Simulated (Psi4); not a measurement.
# PF3 (phosphorus trifluoride) at MN15/6-31G(d) (spherical functions, sweep point 5)

Aim: the vertical ionisation energy of PF3 (phosphorus trifluoride) at MN15/6-31G* (spherical functions, sweep point 5), from 2 runs. 

Program for the calculation: Psi4 1.11.

4 further runs of the same task are left out: 4 set aside as unsound or not needed.

**Experimental background.**

These values describe the free PF₃ molecule in the gas phase, a pyramidal symmetric top, and all come from reference works. The rotational constant for the axes perpendicular to the symmetry axis (A = B) is 7819.9 MHz, compiled from rotational spectroscopy [5]. Another compilation gives 0.260847 cm⁻¹ [4], which on conversion agrees to about 0.1 MHz.

All four fundamentals appear in two compilations each. The symmetric stretch ν₁ (A₁) is put at 893.2 cm⁻¹ [2] and 892 cm⁻¹ [3], and the symmetric bend ν₂ (A₁) at 486.5 cm⁻¹ [2] and 487 cm⁻¹ [3]. The degenerate stretch ν₃ (E) is put at 858.4 cm⁻¹ [2] and 860 cm⁻¹ [1], and the degenerate bend ν₄ (E) at 345.6 cm⁻¹ [2] and 344 cm⁻¹ [1]. Within each pair the difference is below 2 cm⁻¹. Because these are observed fundamentals, harmonic wavenumbers calculated for the static molecule should lie higher, by roughly 10 cm⁻¹ for the stretches.

The dipole moment is given as 1.03 D [9] and 1.0 D [7]. For the geometry, one work gives a P–F length of 157 pm and an F–P–F angle of 97.7° [6]. Another gives a length of 1.56 Å, from gas electron diffraction or microwave work [8].

The first ionisation energy is 12.30 eV [13]. This matches the vertical energy usually reported for PF₃; the adiabatic energy is lower. The electron affinity is given as −1 eV [13], the negative sign meaning that the anion lies above the neutral molecule and a free electron.

The enthalpy of formation is less settled. The standard value for the gas is given as −958.4 kJ/mol [10], whereas other compilations have about −919 kJ/mol. A value of −944.8 kJ/mol, derived from the reaction of CaF₂ with PCl₃ [12], is 13.6 kJ/mol less negative than the first. An older value for the ideal gas, formed from the elements at 0 K, is −224.0 ± 0.9 kcal/mol [11]. Any comparison must use the same reference form of phosphorus, since red phosphorus lies below white by roughly 18 kJ/mol per mole of atoms.

Three geometric values are doubtful. A P–F length of 1.54 Å [7] is an old value and is short against the usual 1.57 Å. The accompanying F–P–F angle of 104° [7] is also old and is clearly too wide, the usual angle being about 97.8°. An angle of 96.9°, from gas electron diffraction or microwave work [8], is much closer but still slightly low, and later gas-phase work favours the larger angle.

Sources

[1] a printed reference work, on vibrational frequencies and rotational constants of small molecules
[2] a printed reference work, on vibrational frequencies of pyramidal inorganic molecules and ions
[3] a printed reference work, on rotational constants, vibrational frequencies and rotation barriers of molecules
[4] a printed reference work, on rotational constants and geometries of four-atomic molecules
[5] a printed reference work, on rotational energy levels of symmetric rotor molecules
[6] a printed reference work, on bonding and geometry of period 3 fluorides
[7] a printed reference work, on dipole moments and bond data of small molecules
[8] a printed reference work, on shapes of AB3 molecules and bond angles
[9] a printed reference work, on dielectric and dipole properties of inorganic substances
[10] a printed reference work, on standard thermodynamic properties of inorganic substances
[11] a printed reference work, on enthalpies of formation of small gas molecules
[12] a printed reference work, on thermochemistry and electrode potentials of phosphorus compounds
[13] a printed reference work, on absolute electronegativity and hardness of atoms and ligands

This is context; the session makes no direct comparison.

### Step 1. The structure to begin with

PF3 has 4 atoms, charge 0, and is taken as a singlet. As SMILES, `FP(F)F`. The shape is that of a PBE0-D4/def2-TZVP optimisation.

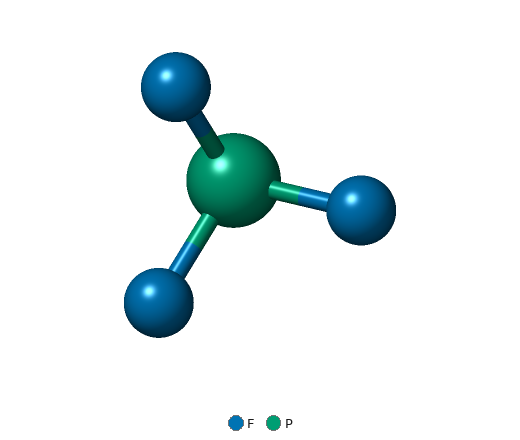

The structure, seen from a chosen angle (fluorine blue, phosphorus teal).

### Step 2. The energy at MN15/6-31G(d) (spherical functions, sweep point 5)

f3p.dat reads:

```
memory 1.6 GB

molecule molecule1 {
  0 1
  F      1.57678748    -1.25326637     1.65256550
  P     -0.56219352     0.59450784     0.74133956
  F     -2.00670017    -1.31619425    -1.01459396
  F      0.99210622     1.97514175    -1.37950007
  units bohr
  symmetry c1
}

set {
  basis                6-31G*
  reference            rks
  puream               true
  scf_type             pk
  dft_radial_points    75
  dft_spherical_points 302
}

energy("mn15")
```

The run is started by

```bash
$ psi4 f3p.dat f3p.out -n 1
```

f3p.out:

```text
[...]
  Running in c1 symmetry.
[...]
  Nuclear repulsion =  190.762092295132391
[...]
  Multiplicity = 1
[...]
  Nalpha       = 21
  Nbeta        = 21
[...]
    Number of basis functions: 60
[...]
   @RKS iter   1:  -640.47521692622774   -2.48390e-01   8.70485e-03 DIIS/ADIIS
[...]
   @RKS iter   6:  -640.55976419565332   -5.37245e-08   9.54212e-07 DIIS
[...]
    Orbital Energies [Eh]
    ---------------------
    Doubly Occupied:
       1A    -76.286649     2A    -24.321299     3A    -24.321182
       4A    -24.321140     5A     -6.520875     6A     -4.887066
       7A     -4.887065     8A     -4.876357     9A     -1.304178
      10A     -1.246760    11A     -1.246749    12A     -0.705052
      13A     -0.601394    14A     -0.601377    15A     -0.572791
      16A     -0.528632    17A     -0.528627    18A     -0.489014
      19A     -0.489003    20A     -0.474028    21A     -0.349482
[...]
  @RKS Final Energy:  -640.55976419565332
   => Energetics <=
    Nuclear Repulsion Energy =            190.7620922951323905
    One-Electron Energy =               -1269.2931652053075595
    Two-Electron Energy =                 469.0922666277637063
    DFT Exchange-Correlation Energy =     -31.1209579132417495
    Empirical Dispersion Energy =           0.0000000000000000
    VV10 Nonlocal Energy =                  0.0000000000000000
    Total Energy =                       -640.5597641956533153
[...]
 Multipole Moments:
 ------------------------------------------------------------------------------------
     Multipole            Electronic (a.u.)      Nuclear  (a.u.)        Total (a.u.)
 ------------------------------------------------------------------------------------
 L = 1.  Multiply by 2.5417464519 to convert [e a0] to [Debye]
 Dipole X            :         -0.0323380           -0.1588038           -0.1911419
 Dipole Y            :          0.0343970            0.1679184            0.2023154
 Dipole Z            :          0.0427880            0.2094209            0.2522089
 Magnitude           :                                                    0.3756009
[...]
```

Wall time 3.3 s (1 thread of Intel Xeon 6975P-C (Granite Rapids), shared host); peak memory 0.56 GiB.

### Step 3. The doublet cation

calc.dat reads:

```
memory 1600 mb

molecule {
  1 2
  F      1.57678748    -1.25326637     1.65256550
  P     -0.56219352     0.59450784     0.74133956
  F     -2.00670017    -1.31619425    -1.01459396
  F      0.99210622     1.97514175    -1.37950007
  units bohr
  symmetry c1
}

set basis 6-31G*
set reference uks
set puream true
set scf_type pk
set dft_radial_points 75
set dft_spherical_points 302
set maxiter 150

energy("mn15")
```

The run is started by

```bash
$ psi4 -i calc.dat -o calc.out -n 1
```

calc.out:

```text
[...]
  Running in c1 symmetry.
[...]
  Nuclear repulsion =  190.762092295132391
[...]
  Multiplicity = 2
[...]
  Nalpha       = 21
  Nbeta        = 20
[...]
    Number of basis functions: 60
[...]
   @UKS iter   1:  -639.99646504317707    2.30362e-01   9.13789e-03 ADIIS/DIIS
[...]
   @UKS iter   9:  -640.12446191345373   -3.28441e-09   1.91966e-07 DIIS
[...]
   @S^2 Observed:                7.518198573E-01
[...]
    Orbital Energies [Eh]
    ---------------------
    Alpha Occupied:
       1A    -76.683178     2A    -24.635903     3A    -24.635780
       4A    -24.635759     5A     -6.906523     6A     -5.271772
       7A     -5.271219     8A     -5.271219     9A     -1.608903
      10A     -1.549485    11A     -1.549471    12A     -1.016036
      13A     -0.901502    14A     -0.901487    15A     -0.880788
      16A     -0.823806    17A     -0.823798    18A     -0.782427
      19A     -0.782420    20A     -0.766004    21A     -0.708440
    Alpha Virtual:
      22A     -0.289929    23A     -0.289922    24A     -0.111562
      25A     -0.006363    26A      0.092105    27A      0.094143
[...]
  @UKS Final Energy:  -640.12446191345373
   => Energetics <=
    Nuclear Repulsion Energy =            190.7620922951323905
    One-Electron Energy =               -1255.8084390896210607
    Two-Electron Energy =                 455.7872976903804556
    DFT Exchange-Correlation Energy =     -30.8654128093455995
    Empirical Dispersion Energy =           0.0000000000000000
    VV10 Nonlocal Energy =                  0.0000000000000000
    Total Energy =                       -640.1244619134538425
[...]
 Multipole Moments:
 ------------------------------------------------------------------------------------
     Multipole            Electronic (a.u.)      Nuclear  (a.u.)        Total (a.u.)
 ------------------------------------------------------------------------------------
 L = 1.  Multiply by 2.5417464519 to convert [e a0] to [Debye]
 Dipole X            :         -0.5353308           -0.1588038           -0.6941347
 Dipole Y            :          0.5661292            0.1679184            0.7340476
 Dipole Z            :          0.7060033            0.2094209            0.9154242
 Magnitude           :                                                    1.3633233
[...]
```

Run time: 5.1 s. Hardware: 1 thread of Intel Xeon 6975P-C (Granite Rapids), shared host; peak memory 0.57 GiB.

### Step 4. Summary of results

At MN15/6-31G* (spherical functions, sweep point 5):

| quantity | value |
| --- | --- |
| singlet PF3: total energy | -640.55976 Eh |
| singlet PF3: dipole moment | 0.95 D |
| singlet PF3: HOMO energy | -9.51 eV |
| singlet PF3: LUMO energy | 1.09 eV |
| singlet PF3: HOMO–LUMO gap | 10.60 eV |
| doublet cation: total energy | -640.12446 Eh |
| doublet cation: HOMO energy (highest over α and β) | -19.28 eV |
| doublet cation: LUMO energy (lowest over α and β) | -13.91 eV |
| doublet cation: ⟨S²⟩ | 0.752 |
| vertical ionisation energy (to the doublet cation) | 11.845 eV |

In words: Removing an electron at fixed nuclei costs 11.85 eV (273 kcal/mol). −ε(HOMO) before ionisation, 9.51 eV, is 2.34 eV below this ionisation energy.
